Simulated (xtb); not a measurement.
**TiCl4 (titanium tetrachloride): a chain of runs**

We compute an optimisation with harmonic vibrations (singlet TiCl4, GFN2-xTB), then the energy (doublet [TiCl4]−, GFN2-xTB), then an optimisation with harmonic vibrations (doublet [TiCl4]−, GFN2-xTB), then a single-point energy (singlet TiCl4, GFN2-xTB), then charged excitations (singlet TiCl4, GFN2-xTB) of Cl4Ti. 

The calculation is run with xtb 6.7.1.

**What is known from experiment.**

Titanium tetrachloride, TiCl₄: the free molecule in the gas

The values below describe the tetrahedral molecule in the gas phase and are all taken from reference works, so they serve as general benchmarks rather than fine tests of a calculation.

Electron diffraction gives a Ti–Cl bond length of 2.170 Å [7]. Vibrational averaging makes a length measured in this way slightly greater than that at the minimum of the potential energy, by roughly a few thousandths of an ångström.

Vibrational spectroscopy gives all four fundamentals. One compilation puts the symmetric stretch ν₁ (A₁) at 389 cm⁻¹, the doubly degenerate bend ν₂ (E) at 114 cm⁻¹, the antisymmetric stretch ν₃ (F₂) at 498 cm⁻¹ and the triply degenerate bend ν₄ (F₂) at 136 cm⁻¹ [8].

Photoelectron spectroscopy places the lowest ionisation, from chlorine 3p π orbitals, at 11.8 eV, and a second ionisation of the same orbital character at 12.78 eV [3]. Another compilation gives a vertical ionisation energy of 11.78 eV for the t₁ orbital [4], which matches the first of these within rounding. The second band, about 1.0 eV higher, is to be compared with a deeper level and not with the first ionisation energy.

Thermochemical compilations give a standard enthalpy of formation of the gas from the elements of −763.2 kJ/mol [1], and −763.161 kJ/mol at 298 K [2]. These are the same number after rounding, and the agreement need not mean independent measurements. The standard entropy of the gas at 298 K is 354.8 J/(mol K) [6].

For the electric response, the tabulated average dipole polarizability of the ground state is 16.4 × 10⁻²⁴ cm³ [5], equivalent to 16.4 Å³.

Sources

[1] a printed reference work, on standard thermodynamic data of inorganic and organic substances
[2] a printed reference work, on thermochemical data of inorganic substances
[3] a printed reference work, on electronic spectra of transition-metal halide and oxide molecules
[4] a printed reference work, on photoelectron ionization energies of small inorganic molecules
[5] a printed reference work, on average electric dipole polarizabilities of molecules
[6] a printed reference work, on thermochemistry of titanium hydride, halides, oxides, carbide, nitride
[7] a printed reference work, on gas-phase molecular structures of inorganic molecules
[8] a printed reference work, on vibrational frequencies of tetrahedral halogeno compounds

The runs below aren't set against these values.

## (1) The structure to begin with

TiCl4 has 5 atoms, charge 0, and is taken as a singlet. As SMILES, `[Cl][Ti]([Cl])([Cl])[Cl]`. The shape comes from GFN2-xTB, which is rough for such elements, and wasn't checked as a minimum. The run starts from this shape.

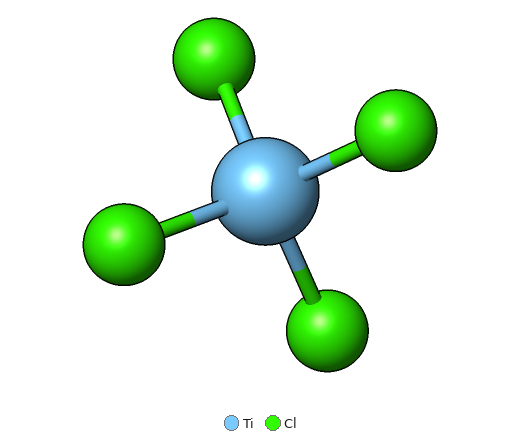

Viewed from a chosen angle; titanium blue, chlorine green.

## (2) An optimisation with harmonic vibrations at GFN2-xTB (ALPB toluene) (run 1)

input.xyz reads:

```xyz
5
TiCl4
Ti     0.00004    -0.00007     0.00004
Cl     0.00954    -0.01467     2.11108
Cl     1.98720     0.00982    -0.71270
Cl    -1.00244     1.72609    -0.68723
Cl    -0.99433    -1.72118    -0.71119
```

Started as:

```sh
$ xtb input.xyz --alpb toluene --ohess tight --gfn 2 --parallel 1 > input.out
```

Standard output:

```text
* xtb version 6.7.1
[...]
      * Solvation model:               ALPB
        Solvent                        toluene
[...]
        Solvent mass                       7.8110E+01 g/mol
[...]
          :  # basis functions                  50          :
[...]
          :  # electrons                        32          :
[...]
          :  Hamiltonian                  GFN2-xTB          :
[...]
          :  net charge                          0          :
          :  unpaired electrons                  0          :
[...]
   *** convergence criteria satisfied after 10 iterations ***
[...]
   *** GEOMETRY OPTIMIZATION CONVERGED AFTER 3 ITERATIONS ***
[...]
   *** convergence criteria satisfied after 3 iterations ***
[...]
         ::                     SUMMARY                     ::
         :::::::::::::::::::::::::::::::::::::::::::::::::::::
         :: total energy             -20.060485424300 Eh    ::
         :: total w/o Gsasa/hb       -20.053924721049 Eh    ::
         :: gradient norm              0.000062045677 Eh/a0 ::
         :: HOMO-LUMO gap              3.002341647750 eV    ::
         ::.................................................::
         :: SCC energy               -20.101650841451 Eh    ::
         :: -> isotropic ES            0.051423420674 Eh    ::
         :: -> anisotropic ES         -0.000230363406 Eh    ::
         :: -> anisotropic XC          0.000011160165 Eh    ::
         :: -> dispersion             -0.005923234403 Eh    ::
         :: -> Gsolv                  -0.008048764323 Eh    ::
         ::    -> Gelec               -0.001488061071 Eh    ::
         ::    -> Gsasa               -0.008768846390 Eh    ::
         ::    -> Ghb                  0.000000000000 Eh    ::
         ::    -> Gshift               0.002208143139 Eh    ::
[...]
        16        2.0000           -0.4591082             -12.4930 (HOMO)
        17                         -0.3487744              -9.4906 (LUMO)
[...]
     #   Z          covCN         q      C6AA      α(0)
     1  22 Ti       3.041     0.917   104.189    24.926
     2  17 Cl       0.762    -0.229   106.208    15.764
     3  17 Cl       0.762    -0.229   106.207    15.764
     4  17 Cl       0.762    -0.229   106.207    15.764
     5  17 Cl       0.762    -0.229   106.208    15.764
[...]
          | TOTAL ENERGY              -20.060485424355 Eh   |
          | TOTAL ENTHALPY            -20.046953401599 Eh   |
          | TOTAL FREE ENERGY         -20.088029044675 Eh   |
          | GRADIENT NORM               0.000062103282 Eh/α |
[...]
```

Standard error:

```text
normal termination of xtb
```

It also wrote xtbopt.xyz:

```text
5
 energy: -20.060485424300 gnorm: 0.000062045677 xtb: 6.7.1
Ti           0.00000573431620       -0.00006913115083        0.00000307815155
Cl           0.00953779092003       -0.01467470432864        2.11493266969445
Cl           1.99072285562380        0.00980743586195       -0.71402822470817
Cl          -1.00419218238998        1.72928938061177       -0.68843927121409
Cl          -0.99606419852241       -1.72436298104661       -0.71246825194119
```

Wall time 0.19 s (1 thread of AMD EPYC 9R45 (Zen 5), shared host).

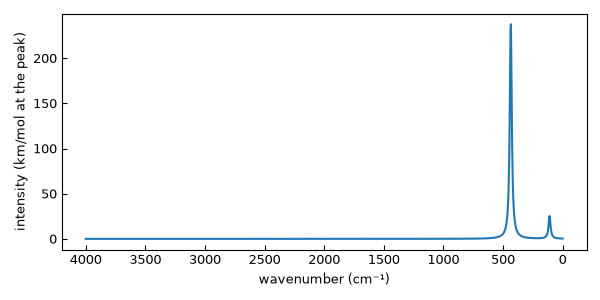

Harmonic infrared spectrum, unscaled, lines broadened by 10 cm⁻¹.

## (3) The doublet anion: a single-point energy at GFN2-xTB (ALPB toluene) (run 2)

input.inp reads:

```
$chrg -1
$spin 1
$end
```

geom.xyz reads:

```xyz
5
start
Ti     0.000006    -0.000069     0.000003
Cl     0.009530    -0.014678     2.114933
Cl     1.990725     0.009819    -0.714021
Cl    -1.004199     1.729285    -0.688440
Cl    -0.996053    -1.724367    -0.712475
```

Started as:

```sh
$ xtb geom.xyz -I input.inp --alpb toluene > out.txt 2> xtb.err
```

Standard output:

```text
* xtb version 6.7.1
[...]
      * Solvation model:               ALPB
        Solvent                        toluene
[...]
        Solvent mass                       7.8110E+01 g/mol
[...]
          :  # basis functions                  50          :
[...]
          :  # electrons                        33          :
[...]
          :  Hamiltonian                  GFN2-xTB          :
[...]
          :  net charge                         -1          :
          :  unpaired electrons                  1          :
[...]
   *** convergence criteria satisfied after 11 iterations ***
[...]
         ::                     SUMMARY                     ::
         :::::::::::::::::::::::::::::::::::::::::::::::::::::
         :: total energy             -20.370719842171 Eh    ::
         :: total w/o Gsasa/hb       -20.364159138822 Eh    ::
         :: gradient norm              0.039444439864 Eh/a0 ::
         :: HOMO-LUMO gap              0.000034287526 eV    ::
         ::.................................................::
         :: SCC energy               -20.411885251320 Eh    ::
         :: -> isotropic ES            0.128879098910 Eh    ::
         :: -> anisotropic ES         -0.010092915326 Eh    ::
         :: -> anisotropic XC         -0.009087489778 Eh    ::
         :: -> dispersion             -0.006247335929 Eh    ::
         :: -> Gsolv                  -0.063145896377 Eh    ::
         ::    -> Gelec               -0.056585193028 Eh    ::
         ::    -> Gsasa               -0.008768846487 Eh    ::
         ::    -> Ghb                  0.000000000000 Eh    ::
         ::    -> Gshift               0.002208143139 Eh    ::
[...]
        17        0.5002           -0.2675884              -7.2815 (HOMO)
        18        0.4998           -0.2675872              -7.2814 (LUMO)
[...]
     #   Z          covCN         q      C6AA      α(0)
     1  22 Ti       3.041     0.655   107.376    25.304
     2  17 Cl       0.762    -0.414   112.465    16.222
     3  17 Cl       0.762    -0.414   112.463    16.222
     4  17 Cl       0.762    -0.414   112.464    16.222
     5  17 Cl       0.762    -0.414   112.464    16.222
[...]
molecular dipole:
                 x           y           z       tot (Debye)
 q only:        0.000      -0.000      -0.000
   full:        0.000      -0.000      -0.000       0.001
molecular quadrupole (traceless):
[...]
          | TOTAL ENERGY              -20.370719842171 Eh   |
          | GRADIENT NORM               0.039444439864 Eh/α |
          | HOMO-LUMO GAP               0.000034287526 eV   |
           -------------------------------------------------
[...]
```

Standard error:

```text
normal termination of xtb
```

Run time: 0.029 s. Hardware: 1 thread of AMD EPYC 9R45 (Zen 5), shared host.

## (4) The doublet anion: an optimisation with harmonic vibrations at GFN2-xTB (ALPB toluene) (run 3)

xcontrol reads:

```
$chrg -1
$spin 1
$end
```

struc.xyz reads:

```xyz
5
TiCl4
Ti     0.00001    -0.00007     0.00000
Cl     0.00953    -0.01468     2.11493
Cl     1.99072     0.00982    -0.71402
Cl    -1.00420     1.72928    -0.68844
Cl    -0.99605    -1.72437    -0.71248
```

Started as:

```sh
$ xtb struc.xyz --alpb toluene --ohess tight -I xcontrol --parallel 1 | tee xtb.out
```

Standard output:

```text
* xtb version 6.7.1
[...]
      * Solvation model:               ALPB
        Solvent                        toluene
[...]
        Solvent mass                       7.8110E+01 g/mol
[...]
          :  # basis functions                  50          :
[...]
          :  # electrons                        33          :
[...]
          :  Hamiltonian                  GFN2-xTB          :
[...]
          :  net charge                         -1          :
          :  unpaired electrons                  1          :
[...]
   *** convergence criteria satisfied after 11 iterations ***
[...]
   *** GEOMETRY OPTIMIZATION CONVERGED AFTER 5 ITERATIONS ***
[...]
   *** convergence criteria satisfied after 3 iterations ***
[...]
         ::                     SUMMARY                     ::
         :::::::::::::::::::::::::::::::::::::::::::::::::::::
         :: total energy             -20.376600144355 Eh    ::
         :: total w/o Gsasa/hb       -20.369753988491 Eh    ::
         :: gradient norm              0.000004796402 Eh/a0 ::
         :: HOMO-LUMO gap              0.000154273935 eV    ::
         ::.................................................::
         :: SCC energy               -20.400026540309 Eh    ::
         :: -> isotropic ES            0.130016111862 Eh    ::
         :: -> anisotropic ES         -0.008869416391 Eh    ::
         :: -> anisotropic XC         -0.008317217607 Eh    ::
         :: -> dispersion             -0.006060377095 Eh    ::
         :: -> Gsolv                  -0.062930579962 Eh    ::
         ::    -> Gelec               -0.056084424098 Eh    ::
         ::    -> Gsasa               -0.009054299002 Eh    ::
         ::    -> Ghb                  0.000000000000 Eh    ::
         ::    -> Gshift               0.002208143139 Eh    ::
[...]
        17        0.5007           -0.2793855              -7.6025 (HOMO)
        18        0.4993           -0.2793798              -7.6023 (LUMO)
[...]
     #   Z          covCN         q      C6AA      α(0)
     1  22 Ti       3.035     0.703   106.777    25.233
     2  17 Cl       0.759    -0.426   112.878    16.252
     3  17 Cl       0.759    -0.426   112.883    16.252
     4  17 Cl       0.759    -0.426   112.882    16.252
     5  17 Cl       0.759    -0.426   112.883    16.252
[...]
          | TOTAL ENERGY              -20.376600144338 Eh   |
          | TOTAL ENTHALPY            -20.363492923747 Eh   |
          | TOTAL FREE ENERGY         -20.406743180869 Eh   |
          | GRADIENT NORM               0.000004773270 Eh/α |
[...]
```

Standard error:

```text
normal termination of xtb
```

It also wrote vibspectrum:

```text
$vibrational spectrum
#  mode     symmetry     wave number   IR intensity    selection rules
#                         cm**(-1)      (km*mol⁻¹)        IR
     1                      -0.00         0.00000          -
     2                      -0.00         0.00000          -
     3                       0.00         0.00000          -
     4                       0.00         0.00000          -
     5                       0.00         0.00000          -
     6                       0.00         0.00000          -
     7        a             55.18         0.01776         YES
     8        a             56.25         0.02396         YES
     9        a             82.51        15.62725         YES
    10        a             84.34        15.33748         YES
    11        a             84.63        15.28048         YES
    12        a            266.01         0.00183         NO
    13        a            353.23       116.13026         YES
    14        a            353.75       115.73125         YES
    15        a            354.11       116.10563         YES
$end
```

It also wrote xtbopt.xyz:

```text
5
 energy: -20.376600144355 gnorm: 0.000004796402 xtb: 6.7.1
Ti           0.00024344656842       -0.00018136877494       -0.00068771829003
Cl           0.01003007569493       -0.01488166916035        2.19994128348293
Cl           2.07207730763469        0.01000806100978       -0.74234609187670
Cl          -1.04549106824683        1.79938409648215       -0.71566351017107
Cl          -1.03684976179084       -1.79434911962646       -0.74125396314514
```

Wall time 0.19 s (1 thread of AMD EPYC 9R45 (Zen 5), shared host).

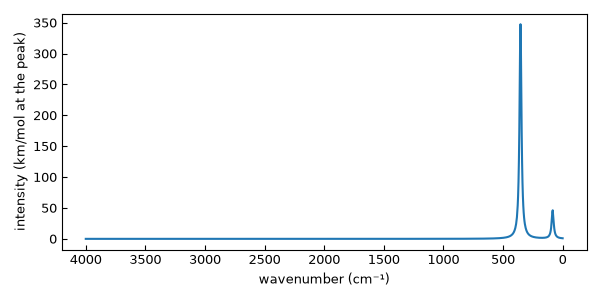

Harmonic infrared spectrum, unscaled, lines broadened by 10 cm⁻¹.

[end of part 1 of 2]
